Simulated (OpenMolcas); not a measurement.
# A workflow on SiH (SMILES [SiH])

We compute the energy (ROHF/cc-pVDZ), then a single-point energy (CASSCF(3,3)/cc-pVDZ), then a single-point energy (CASPT2(3,3)/cc-pVDZ), then the energy (SC-NEVPT2(3,3)/cc-pVDZ), then the energy (MRCI(3,3)/cc-pVDZ) of SiH. 

The calculation is run with OpenMolcas 26.06.

1 further run of the same task is left out (set aside as unsound or not needed).

**Experimental background.**

Silylidyne, SiH: measured properties of the free radical

All values refer to the gas-phase diatomic molecule and, apart from the plasma measurement, describe its ground state. All are taken from reference works.

Electronic spectroscopy gives the rotational constant of the X ²Π state, B_e = 7.500 cm⁻¹ [5]. For ²⁸SiH this constant corresponds to the compiled bond lengths, which are 1.520 Å [2] and 1.521 Å [3].

For the vibration, molecular spectroscopy gives a harmonic wavenumber ω_e of 2045 cm⁻¹ for ²⁸SiH [4], while another compilation has 2041.8 cm⁻¹ [2]. Both are harmonic constants, so they compare directly with a calculated harmonic frequency and not with an anharmonic fundamental.

Laser-induced fluorescence detects the radical in silane or disilane plasmas, where it is excited from X ²Π to A ²Δ at 413 nm [6]. This corresponds to a photon energy of about 3.0 eV.

The compiled dissociation energy D₀ is 3.06 eV [4]. It is counted from the lowest vibrational level, so a well depth calculated without zero-point energy should be larger by roughly 0.13 eV, which far exceeds the last digit quoted.

Compiled thermochemical data give an enthalpy of formation from the elements of 376.6 ± 8.4 kJ/mol at 298 K [1]. That uncertainty, nearly 0.1 eV, limits how closely the value can test a calculated energy.

Sources

[1] a printed reference work, on enthalpies of formation of free radicals
[2] a printed reference work, on ab initio calculations of small molecule properties
[3] a printed reference work, on bond force constants and lengths of diatomic molecules
[4] a printed reference work, on spectroscopic constants of diatomic molecules
[5] a printed reference work, on spectroscopic constants of diatomic molecules
[6] a printed reference work, on laser-induced fluorescence detection of plasma species

This is context; the session makes no direct comparison.

### 1 The molecule

SiH: 2 atoms, total charge 0, spin state doublet. SMILES: `[SiH]`. The Si1–H2 distance was set to 1.915 Å, away from the relaxed value.

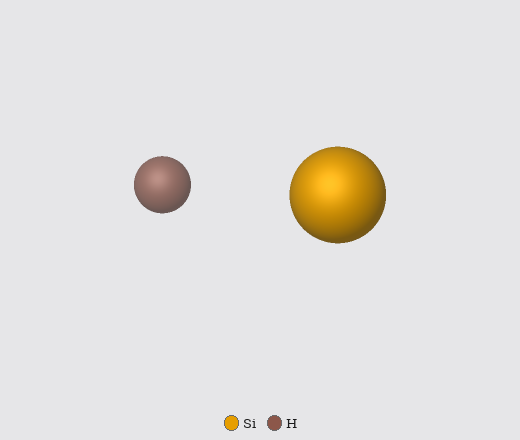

The structure, seen from a chosen angle (silicon amber, hydrogen brown).

### 2 The energy at ROHF/cc-pVDZ (run 1)

step1.inp reads:

```
&GATEWAY
BasLib = $CurrDir
Coord
2
bohr
Si     0.00000000     0.00000000    -0.73786246
H      0.00000000     0.00000000     2.88020718
Basis = cc-pVDZ
Group = NoSym
&SEWARD
&SCF
UHF
Spin = 2
Scramble = 0.25
PrOrbitals = 1 1
&RASSCF
FileOrb = $Project.UnaOrb
Spin = 2
Nactel = 1 0 0
Inactive = 7
Ras2 = 1
OutOrbitals = Canonical
OrbListing = Nothing
```

The basis set cc-pVDZ is read from a file made from the Basis Set Exchange's data (not shown).

Run with:

```bash
$ export MOLCAS_MEM=1860
$ pymolcas step1.inp > step1.log
```

The program printed, shortened:

```text
--- Start Module: gateway ---
[...]
--- Stop Module: gateway /rc=_RC_ALL_IS_WELL_ ---
[...]
      Basis functions           23
[...]
--- Start Module: scf ---
[...]
       Convergence after  20 Iterations
[...]
::    Total SCF energy                               -289.4027301098
[...]
      Total spin, S                                     0.5084228127
[...]
--- Stop Module: scf /rc=_RC_ALL_IS_WELL_ ---
--- Start Module: rasscf ---
[...]
      Number of active orbitals                  1
[...]
      Spin quantum number                      0.5
[...]
      Active orbitals                            1
[...]
      Number of CSFs                             1
[...]
      Number of root(s) required                 1
[...]
      Convergence after  7 iterations
[...]
      printout of CI-coefficients larger than  0.05 for root  1
      energy=    -289.398522
      conf/sym  1     Coeff  Weight
             1  u   1.00000 1.00000
      Natural orbitals and occupation numbers for root  1
      sym 1:   1.000000
      ************************************************************************************************************************
      *                                                    Final results                                                     *
[...]
::    RASSCF root number  1 Total energy:   -289.39852239
[...]
      Total electronic charge=   15.000000
      Total            charge=   -0.000000
[...]
      Dipole Moment (debye):
      Origin of the operator (angstrom)=    0.0000    0.0000   -0.3239
                   X=  2.6309E-05               Y= -2.6104E-05               Z= -9.5422E-01           Total=  9.5422E-01
      Quadrupole Moment (debye*angstrom):
[...]
--- Stop Module: rasscf /rc=_RC_ALL_IS_WELL_ ---
[...]
```

Run time: 2.5 s. Hardware: 1 thread of Arm Neoverse V1, shared host; peak memory 0.37 GiB.

### 3 The energy at CASSCF(3,3)/cc-pVDZ (run 2)

step2.inp reads:

```
&GATEWAY
  BASLIB
  $CurrDir
  COORD
  2
  bohr
  Si     0.00000000     0.00000000    -0.73786246
  H      0.00000000     0.00000000     2.88020718
  BASIS
  cc-pVDZ
  GROUP
  NoSym

&SEWARD

&RASSCF
  FILEORB
  $CurrDir/step1.RasOrb
  SPIN
  2
  NACTEL
  3 0 0
  INACTIVE
  6
  RAS2
  3
  ORBLISTING
  Nothing
```

The basis set cc-pVDZ is read from a file made from the Basis Set Exchange's data (not shown).

Run with:

```bash
$ export MOLCAS_MEM=1860
$ pymolcas step2.inp > step2.log
```

The program printed, shortened:

```text
--- Start Module: gateway ---
[...]
--- Stop Module: gateway /rc=_RC_ALL_IS_WELL_ ---
--- Start Module: seward ---
[...]
      Basis functions           23
--- Stop Module: seward /rc=_RC_ALL_IS_WELL_ ---
--- Start Module: rasscf ---
[...]
      Number of active orbitals                  3
[...]
      Spin quantum number                      0.5
[...]
      Active orbitals                            3
[...]
      Number of CSFs                             8
[...]
      Number of root(s) required                 1
[...]
      Convergence after 14 iterations
[...]
      printout of CI-coefficients larger than  0.05 for root  1
      energy=    -289.415097
      conf/sym  111     Coeff  Weight
             1  2u0  -0.98553 0.97127
             8  0u2  -0.16950 0.02873
      Natural orbitals and occupation numbers for root  1
      sym 1:   1.942542   1.000000   0.057458
      ************************************************************************************************************************
      *                                                    Final results                                                     *
[...]
::    RASSCF root number  1 Total energy:   -289.41509657
[...]
      Total electronic charge=   15.000000
      Total            charge=   -0.000000
[...]
      Dipole Moment (debye):
      Origin of the operator (angstrom)=    0.0000    0.0000   -0.3239
                   X=  5.8238E-07               Y=  4.8354E-08               Z= -1.0357E+00           Total=  1.0357E+00
      Quadrupole Moment (debye*angstrom):
[...]
--- Stop Module: rasscf /rc=_RC_ALL_IS_WELL_ ---
[...]
```

Wall time 1.9 s (1 thread of Arm Neoverse V1, shared host); peak memory 0.37 GiB.

### 4 A single-point energy at CASPT2(3,3)/cc-pVDZ (run 3)

step3.input reads:

```
* HSi CASPT2
&GATEWAY
BasLib
$CurrDir
Coord
2
bohr
Si     0.00000000     0.00000000    -0.73786246
H      0.00000000     0.00000000     2.88020718
Basis
cc-pVDZ
Group
NoSym
&SEWARD
&RASSCF
FileOrb
$CurrDir/step2.RasOrb
Spin
2
Nactel
3 0 0
Inactive
6
Ras2
3
OrbListing
Nothing
&CASPT2
Imaginary
0.1
Frozen
5
```

The basis set cc-pVDZ is read from a file made from the Basis Set Exchange's data (not shown).

Run with:

```bash
$ export MOLCAS_MEM=1860
$ pymolcas step3.input > step3.log
```

The program printed, shortened:

```text
--- Start Module: gateway ---
[...]
--- Stop Module: gateway /rc=_RC_ALL_IS_WELL_ ---
[...]
      Basis functions           23
[...]
--- Start Module: rasscf ---
[...]
      Number of active orbitals                  3
[...]
      Spin quantum number                      0.5
[...]
      Active orbitals                            3
[...]
      Number of CSFs                             8
[...]
      Number of root(s) required                 1
[...]
      Convergence after  4 iterations
[...]
      printout of CI-coefficients larger than  0.05 for root  1
      energy=    -289.415097
      conf/sym  111     Coeff  Weight
             1  2u0  -0.98553 0.97127
             8  0u2  -0.16950 0.02873
      Natural orbitals and occupation numbers for root  1
      sym 1:   1.942542   1.000000   0.057458
      ************************************************************************************************************************
      *                                                    Final results                                                     *
[...]
::    RASSCF root number  1 Total energy:   -289.41509657
[...]
      Total electronic charge=   15.000000
      Total            charge=   -0.000000
[...]
      Dipole Moment (debye):
      Origin of the operator (angstrom)=    0.0000    0.0000   -0.3239
                   X=  5.5368E-07               Y=  7.0519E-08               Z= -1.0358E+00           Total=  1.0358E+00
      Quadrupole Moment (debye*angstrom):
[...]
--- Stop Module: rasscf /rc=_RC_ALL_IS_WELL_ ---
--- Start Module: caspt2 ---
[...]
 ###    WARNING: User changed nr of frozen orbitals.                         ###
 ###############################################################################
[...]
      E2 (Variational):          -0.0582533522
      Total energy:            -289.4733499232
[...]
      Reference weight:           0.96616
[...]
::    CASPT2 Root  1     Total energy:   -289.47334992
[...]
--- Stop Module: caspt2 /rc=_RC_ALL_IS_WELL_ ---
[...]
```

Wall time 1.8 s (1 thread of Arm Neoverse V1, shared host); peak memory 0.37 GiB.

### 5 A single-point energy at SC-NEVPT2(3,3)/cc-pVDZ (run 4)

step4.inp reads:

```
* HSi NEVPT2

&GATEWAY
 BasLib
 $CurrDir
 Coord
 2
 bohr
 Si     0.00000000     0.00000000    -0.73786246
 H      0.00000000     0.00000000     2.88020718
 Basis
 cc-pVDZ
 Group
 NoSym

&SEWARD

&RASSCF
 FileOrb
 $CurrDir/step2.RasOrb
 Spin
 2
 Nactel
 3 0 0
 Inactive
 6
 Ras2
 3
 OrbListing
 Nothing

&CASPT2
 SC-NEVPT2
 Frozen
 5
```

The basis set cc-pVDZ is read from a file made from the Basis Set Exchange's data (not shown).

Run with:

```bash
$ export MOLCAS_MEM=1860
$ pymolcas step4.inp > step4.log
```

The program printed, shortened:

```text
--- Start Module: gateway ---
[...]
--- Stop Module: gateway /rc=_RC_ALL_IS_WELL_ ---
[...]
      Basis functions           23
[...]
--- Start Module: rasscf ---
[...]
      Number of active orbitals                  3
[...]
      Spin quantum number                      0.5
[...]
      Active orbitals                            3
[...]
      Number of CSFs                             8
[...]
      Number of root(s) required                 1
[...]
      Convergence after  4 iterations
[...]
      printout of CI-coefficients larger than  0.05 for root  1
      energy=    -289.415097
      conf/sym  111     Coeff  Weight
             1  2u0  -0.98553 0.97127
             8  0u2  -0.16950 0.02873
      Natural orbitals and occupation numbers for root  1
      sym 1:   1.942542   1.000000   0.057458
      ************************************************************************************************************************
      *                                                    Final results                                                     *
[...]
::    RASSCF root number  1 Total energy:   -289.41509657
[...]
      Total electronic charge=   15.000000
      Total            charge=   -0.000000
[...]
      Dipole Moment (debye):
      Origin of the operator (angstrom)=    0.0000    0.0000   -0.3239
                   X=  5.5368E-07               Y=  7.0519E-08               Z= -1.0358E+00           Total=  1.0358E+00
      Quadrupole Moment (debye*angstrom):
[...]
--- Stop Module: rasscf /rc=_RC_ALL_IS_WELL_ ---
--- Start Module: caspt2 ---
[...]
 ###    WARNING: User changed nr of frozen orbitals.                         ###
 ###############################################################################
[...]
      E2 (Variational):          -0.0580959089
[...]
      E2 (Variational):          -0.0580208385
      Total energy:            -289.4731174095
[...]
      Reference weight:           0.96494
[...]
::    SC-NEVPT2 Root  1     Total energy:   -289.47311741
[...]
--- Stop Module: caspt2 /rc=_RC_ALL_IS_WELL_ ---
[...]
```

Run time: 1.7 s. Hardware: 1 thread of Arm Neoverse V1, shared host; peak memory 0.37 GiB.

### 6 The energy at MRCI(3,3)/cc-pVDZ (run 5)

step5.inp reads:

```
* HSi MRCI

&GATEWAY
  BasLib
  $CurrDir
  Coord
  2
  bohr
  Si     0.00000000     0.00000000    -0.73786246
  H      0.00000000     0.00000000     2.88020718
  Basis
  cc-pVDZ
  Group
  NoSym

&SEWARD

&RASSCF
  FileOrb
  $CurrDir/step2.RasOrb
  Spin
  2
  Nactel
  3 0 0
  Inactive
  6
  Ras2
  3
  OrbListing
  Nothing

&MOTRA
  LumOrb
  Frozen
  5

&GUGA
  Electrons
  5
  Spin
  2
  Inactive
  1
  Active
  3
  CIAll
  1

&MRCI
  SDCI
```

The basis set cc-pVDZ is read from a file made from the Basis Set Exchange's data (not shown).

Run with:

```bash
$ export MOLCAS_MEM=1860
$ pymolcas step5.inp > step5.log
```

The program printed, shortened:

```text
--- Start Module: gateway ---
[...]
--- Stop Module: gateway /rc=_RC_ALL_IS_WELL_ ---
[...]
      Basis functions           23
[...]
      Number of active orbitals                  3
[...]
      Spin quantum number                      0.5
[...]
      Active orbitals                            3
[...]
      Number of CSFs                             8
[...]
      Number of root(s) required                 1
[...]
      Convergence after  4 iterations
[...]
      printout of CI-coefficients larger than  0.05 for root  1
      energy=    -289.415097
      conf/sym  111     Coeff  Weight
             1  2u0  -0.98553 0.97127
             8  0u2  -0.16950 0.02873
      Natural orbitals and occupation numbers for root  1
      sym 1:   1.942542   1.000000   0.057458
      ************************************************************************************************************************
      *                                                    Final results                                                     *
[...]
::    RASSCF root number  1 Total energy:   -289.41509657
[...]
      Dipole Moment (debye):
      Origin of the operator (angstrom)=    0.0000    0.0000   -0.3239
                   X=  5.5368E-07               Y=  7.0519E-08               Z= -1.0358E+00           Total=  1.0358E+00
      Quadrupole Moment (debye*angstrom):
[...]
      *** WARNING: Default frozen orbitals is overwritten by user input.
      *** Default values:   2
[...]
--- Start Module: guga ---
[...]
--- Stop Module: guga /rc=_RC_ALL_IS_WELL_ ---
--- Start Module: mrci ---
[...]
       (But an ACPF correction will be computed)
       USE THE DEFAULT ACPF G-VALUE GFAC=  0.40000000000000002
[...]
                      CI ENERGY:  -289.49482612
[...]
                ACPF CORRECTION:    -0.00361438
[...]
      Total electronic charge=   15.000000
      Total            charge=   -0.000000
[...]
     ACPF CORRECTION:     -0.00361438
[...]
  CI State   1     Total energy:   -289.49482612     QDav:     -0.00621170     QACPF:     -0.00361438
[...]
--- Stop Module: mrci /rc=_RC_ALL_IS_WELL_ ---
[...]
```

Run time: 1.9 s. Hardware: 1 thread of Arm Neoverse V1, shared host; peak memory 0.37 GiB.

### 7 Results

```
                                                     quantity          value
                            run 1, ROHF/cc-pVDZ: total energy  -289.39852 Eh
                           run 1, ROHF/cc-pVDZ: dipole moment         0.95 D
                     run 2, CASSCF(3,3)/cc-pVDZ: total energy  -289.41510 Eh
   run 2, CASSCF(3,3)/cc-pVDZ: dipole moment (CASSCF density)         1.04 D
                     run 3, CASPT2(3,3)/cc-pVDZ: total energy  -289.47335 Eh
   run 3, CASPT2(3,3)/cc-pVDZ: dipole moment (CASSCF density)         1.04 D
                  run 4, SC-NEVPT2(3,3)/cc-pVDZ: total energy  -289.47312 Eh
run 4, SC-NEVPT2(3,3)/cc-pVDZ: dipole moment (CASSCF density)         1.04 D
                       run 5, MRCI(3,3)/cc-pVDZ: total energy  -289.49483 Eh
     run 5, MRCI(3,3)/cc-pVDZ: dipole moment (CASSCF density)         1.04 D
```
